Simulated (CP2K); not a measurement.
# GeF2 (SMILES [F][Ge][F]): B3LYP/6-31G(d) (spherical functions)

What is the energy change on altering one bond length of GeF2 at B3LYP/6-31G* (spherical functions)? 

The calculation is run with CP2K 2026.2.

4 further runs of the same task are left out: 1 that didn't finish, 3 set aside as unsound or not needed.

**Experimental background.**

Gas-phase and matrix data for the germanium difluoride molecule, GeF₂

All values here are compiled in reference works and describe the single GeF₂ molecule, not the solid difluoride. The structure is the best established part. Microwave spectroscopy of the gas gives an equilibrium Ge–F bond length of 1.7321 Å [3] and an equilibrium F–Ge–F angle of 97.17° [3] or 97.15° [4]. Being equilibrium parameters, they can be set directly beside a computed energy minimum. The electric dipole moment of the gas-phase molecule is 2.61 D [2].

The electronic origin T₀₀ of the lowest-lying ³B₁ state, measured from the ¹A₁ ground state by electronic spectroscopy of the gas, is 30582.7 cm⁻¹ [5]. It connects the vibrational ground levels of the two states and is neither a vertical excitation energy nor a difference between potential minima.

For the molecule held in a matrix, two sets of stretching wavenumbers are compiled. One places the symmetric stretch ν₁ at 692 cm⁻¹ and the antisymmetric stretch ν₃ at 663 cm⁻¹ [6]; the other has 685 and 655 cm⁻¹ [7]. The sets differ by 7 to 8 cm⁻¹, but in both the symmetric stretch is the higher of the two. The bend ν₂ is given as 263 cm⁻¹ [7], a value that may come from gas-phase work rather than from a matrix. Anharmonicity lowers the observed stretching fundamentals by roughly 1% relative to computed harmonic wavenumbers.

The enthalpy of formation of the gas from the elements at 298 K is −574 ± 20 kJ/mol [1]. An uncertainty of that size, about 0.2 eV per molecule, allows only a coarse check on computed energies.

Sources

[1] a printed reference work, on enthalpies of formation of free radicals
[2] a printed reference work, on electric dipole moments of small molecules
[3] a printed reference work, on gas-phase molecular structures, bond lengths and angles
[4] a printed reference work, on gas-phase structures of small inorganic molecules
[5] a printed reference work, on spectroscopy of triatomic heavy carbene analogs
[6] a printed reference work, on vibrational frequencies of triatomic metal halide molecules
[7] a printed reference work, on vibrational frequencies of triatomic metal halides

The runs below aren't set against these values.

### Step 1. Starting point

The species is GeF2 (3 atoms), meant as a singlet with charge 0. SMILES: `[F][Ge][F]`. Geometry: relaxed at PBE0-D4/def2-TZVP.

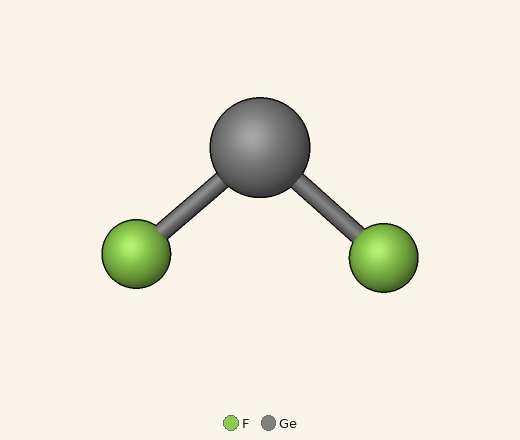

Viewed from a chosen angle; fluorine green, germanium grey.

### Step 2. The energy at B3LYP/6-31G(d) (spherical functions)

Input file qs.inp:

```
&global
  project_name qs
  run_type ENERGY
  print_level MEDIUM
&end global

&force_eval
  method QS
  &dft
    basis_set_file_name ./6_31gs.basis
    potential_file_name POTENTIAL
    charge 0
    multiplicity 1
    &qs
      method GAPW
      eps_default 1.0E-10
    &end qs
    &mgrid
      cutoff 280
      rel_cutoff 50
      ngrids 4
    &end mgrid
    &poisson
      periodic NONE
      poisson_solver MULTIPOLE
    &end poisson
    &scf
      scf_guess ATOMIC
      eps_scf 1.0E-06
      max_scf 30
      &ot ON
        minimizer CG
        preconditioner FULL_ALL
      &end ot
      &outer_scf
        eps_scf 1.0E-06
        max_scf 5
      &end outer_scf
    &end scf
    &xc
      &xc_functional
        &hyb_gga_xc_b3lyp
        &end hyb_gga_xc_b3lyp
      &end xc_functional
      &hf
        fraction 0.2
        &screening
          eps_schwarz 1.0E-10
          screen_on_initial_p F
        &end screening
        &interaction_potential
          potential_type COULOMB
        &end interaction_potential
        &memory
          max_memory 1050
        &end memory
      &end hf
    &end xc
    &print
      &moments
        periodic F
        reference COM
        max_moment 1
      &end moments
      &mo_cubes
        nlumo 3
        nhomo -1
        write_cube F
      &end mo_cubes
      &lowdin ON
      &end lowdin
      &hirshfeld OFF
      &end hirshfeld
      &mo_molden ON
        ndigits 8
        nlumo 3
      &end mo_molden
    &end print
  &end dft
  &subsys
    &cell
      abc [angstrom] 8.3 9.4 7.8
      periodic NONE
    &end cell
    &coord
      SCALED T
      F    0.42087952   0.37053723   0.44758333
      Ge   0.57912048   0.45634574   0.55241667
      F    0.50563855   0.62946277   0.53240385
    &end coord
    &kind F
      basis_set 6-31Gs
      potential ALL
      lebedev_grid 194
      radial_grid 100
    &end kind
    &kind Ge
      basis_set 6-31Gs
      potential ALL
      lebedev_grid 194
      radial_grid 100
    &end kind
  &end subsys
&end force_eval
```

Launch:

```sh
$ OMP_NUM_THREADS=1 cp2k.psmp -i qs.inp > qs.out 2>&1
```

Standard output:

```text
CP2K| version string:                                       CP2K version 2026.2
[...]
 GLOBAL| Method name                                                        CP2K
[...]
 GLOBAL| Run type                                                         ENERGY
[...]
 DFT| Spin restricted Kohn-Sham (RKS) calculation                            RKS
 DFT| Multiplicity                                                             1
[...]
 DFT| Charge                                                                   0
[...]
 FUNCTIONAL| HYB_GGA_XC_B3LYP:
[...]
 QS| Method:                                                                GAPW
[...]
 QS| Density cutoff [a.u.]:                                                140.0
[...]
 QS| Relative density cutoff [a.u.]:                                        25.0
[...]
                             - Atoms:                                          3
[...]
                             - Spherical basis functions:                     60
[...]
 Number of electrons:                                                         50
[...]
     1 OT CG       0.15E+00    3.5     0.45276140     -2235.9393655173 -2.24E+03
[...]
    18 OT CG       0.82E-01    1.0     0.00000063     -2276.5162362959 -4.18E-10
  *** SCF run converged in    18 steps ***
[...]
  Overlap energy of the core charge distribution:               0.00000264355606
  Self energy of the core charge distribution:               -744.06208821487644
  Core Hamiltonian energy:                                  -1713.03371668884620
  Hartree energy:                                              94.49005674614995
  Exchange-correlation energy:                                -17.11149139970483
  Hartree-Fock Exchange energy:                               -19.50815987122907
[...]
                     Mulliken Population Analysis
 #  Atom  Element  Kind  Atomic population                           Net charge
       1     F        1          9.391189                             -0.391189
       2     Ge       2         31.217117                              0.782883
       3     F        1          9.391694                             -0.391694
 # Total charge                             50.000000                 -0.000000
[...]
  Dipole moment [Debye]
    X=  0.1786079E+01 Y= -0.7773770E+00 Z=  0.9063486E+00  Total=      2.1484554
[...]
 HOMO - LUMO gap [eV] :    5.911661
 ENERGY| Total FORCE_EVAL ( QS ) energy [hartree]          -2276.516236295943600
[...]
```

Run time: 73 s. Hardware: 1 thread of Intel Xeon 6975P-C (Granite Rapids), shared host; peak memory 0.47 GiB.

### Step 3. The distorted shape at the same level

Input file gas.inp:

```
&GLOBAL
  PROJECT_NAME gas
  RUN_TYPE ENERGY
  PRINT_LEVEL MEDIUM
&END GLOBAL

&FORCE_EVAL
  METHOD QS
  &DFT
    BASIS_SET_FILE_NAME ./6_31gs.basis
    POTENTIAL_FILE_NAME POTENTIAL
    CHARGE 0
    MULTIPLICITY 1
    &QS
      METHOD GAPW
      EPS_DEFAULT 1.0E-10
    &END QS
    ! plane-wave cutoff in Ry
    &MGRID
      CUTOFF 280
      REL_CUTOFF 50
      NGRIDS 4
    &END MGRID
    &POISSON
      PERIODIC NONE
      POISSON_SOLVER MULTIPOLE
    &END POISSON
    &SCF
      SCF_GUESS ATOMIC
      EPS_SCF 1.0E-07
      MAX_SCF 80
      ADDED_MOS 10
      &DIAGONALIZATION
        ALGORITHM STANDARD
      &END DIAGONALIZATION
      &MIXING
        METHOD DIRECT_P_MIXING
        ALPHA 0.4
      &END MIXING
    &END SCF
    &XC
      &XC_FUNCTIONAL
        &HYB_GGA_XC_B3LYP
        &END HYB_GGA_XC_B3LYP
      &END XC_FUNCTIONAL
      &HF
        FRACTION 0.2
        &SCREENING
          EPS_SCHWARZ 1.0E-10
          SCREEN_ON_INITIAL_P F
        &END SCREENING
        &INTERACTION_POTENTIAL
          POTENTIAL_TYPE COULOMB
        &END INTERACTION_POTENTIAL
        &MEMORY
          MAX_MEMORY 1050
        &END MEMORY
      &END HF
    &END XC
    &PRINT
      &MOMENTS
        PERIODIC F
        REFERENCE COM
        MAX_MOMENT 1
      &END MOMENTS
      &MO ON
        ENERGIES T
        OCCUPATION_NUMBERS T
        NDIGITS 6
        &EACH
          QS_SCF 0
        &END EACH
        ADD_LAST NUMERIC
      &END MO
      &LOWDIN ON
      &END LOWDIN
      &HIRSHFELD OFF
      &END HIRSHFELD
      &MO_MOLDEN ON
        NDIGITS 8
      &END MO_MOLDEN
    &END PRINT
  &END DFT
  &SUBSYS
    ! box in angstrom
    &CELL
      ABC [angstrom] 8.5 9.6 7.9
      PERIODIC NONE
    &END CELL
    &COORD
      UNIT bohr
      F     -1.6495646    -2.3107420    -1.1719269
      Ge     1.2047004    -0.5578472     0.6050903
      F      0.0521564     2.5173042     0.3101041
    &END COORD
    &TOPOLOGY
      &CENTER_COORDINATES
      &END CENTER_COORDINATES
    &END TOPOLOGY
    &KIND F
      BASIS_SET 6-31Gs
      POTENTIAL ALL
      LEBEDEV_GRID 194
      RADIAL_GRID 100
    &END KIND
    &KIND Ge
      BASIS_SET 6-31Gs
      POTENTIAL ALL
      LEBEDEV_GRID 194
      RADIAL_GRID 100
    &END KIND
  &END SUBSYS
&END FORCE_EVAL
```

Launch:

```sh
$ OMP_NUM_THREADS=1 cp2k.psmp -i gas.inp > gas.out 2>&1
```

Standard output:

```text
CP2K| version string:                                       CP2K version 2026.2
[...]
 GLOBAL| Method name                                                        CP2K
[...]
 GLOBAL| Run type                                                         ENERGY
[...]
 DFT| Spin restricted Kohn-Sham (RKS) calculation                            RKS
 DFT| Multiplicity                                                             1
[...]
 DFT| Charge                                                                   0
[...]
 FUNCTIONAL| HYB_GGA_XC_B3LYP:
[...]
 QS| Method:                                                                GAPW
[...]
 QS| Density cutoff [a.u.]:                                                140.0
[...]
 QS| Relative density cutoff [a.u.]:                                        25.0
[...]
                             - Atoms:                                          3
[...]
                             - Spherical basis functions:                     60
[...]
 Number of electrons:                                                         50
[...]
     1 P_Mix/Diag. 0.40E+00    3.6     0.30321557     -2276.3442333469 -2.28E+03
[...]
    16 DIIS/Diag.  0.42E-07    1.0     5.5358E-09     -2276.4949123703  9.09E-13
  *** SCF run converged in    16 steps ***
[...]
  Overlap energy of the core charge distribution:               0.00000132680959
  Self energy of the core charge distribution:               -744.06208821487644
  Core Hamiltonian energy:                                  -1713.17859042469172
  Hartree energy:                                              94.68914550885617
  Exchange-correlation energy:                                -17.09138780625448
  Hartree-Fock Exchange energy:                               -19.49350711751682
[...]
                     Mulliken Population Analysis
 #  Atom  Element  Kind  Atomic population                           Net charge
       1     F        1          9.423950                             -0.423950
       2     Ge       2         31.199309                              0.800691
       3     F        1          9.376741                             -0.376741
 # Total charge                             50.000000                 -0.000000
[...]
  Dipole moment [Debye]
    X=  0.2755887E+01 Y= -0.1464480E+00 Z=  0.1513128E+01  Total=      3.1473671
 ENERGY| Total FORCE_EVAL ( QS ) energy [hartree]          -2276.494912370303609
[...]
```

It took 20 s on 1 thread of Intel Xeon 6975P-C (Granite Rapids), shared host; peak memory 0.48 GiB.

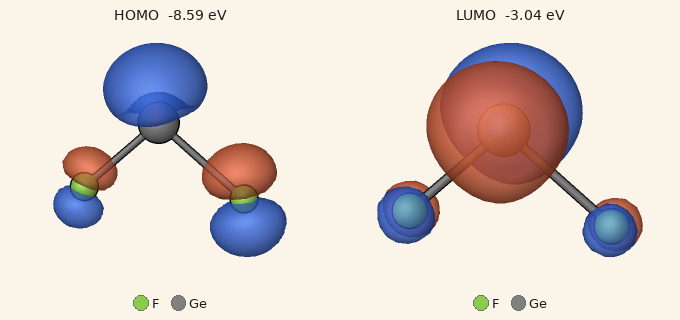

Frontier orbitals of this run, surfaces at ±0.2 Å^-3/2.

### Step 4. Summary of results

Level: B3LYP/6-31G* (spherical functions).

| quantity | value |
| --- | --- |
| first shape: total energy | -2276.51624 Eh |
| first shape: dipole moment | 2.15 D |
| first shape: HOMO energy | -8.46 eV |
| first shape: LUMO energy | -2.55 eV |
| first shape: HOMO–LUMO gap | 5.91 eV |
| distorted shape: total energy | -2276.49491 Eh |
| distorted shape: dipole moment | 3.15 D |
| distorted shape: HOMO energy | -8.59 eV |
| distorted shape: LUMO energy | -3.04 eV |
| distorted shape: HOMO–LUMO gap | 5.55 eV |
| energy change with the F1–Ge2 bond stretched from 1.745 to 2.007 Å | 0.580 eV |

What this shows: With the F1–Ge2 bond stretched from 1.745 to 2.007 Å the energy rises by 0.58 eV (13.4 kcal/mol). The first shape isn't relaxed at this level, so the change isn't measured from a minimum.
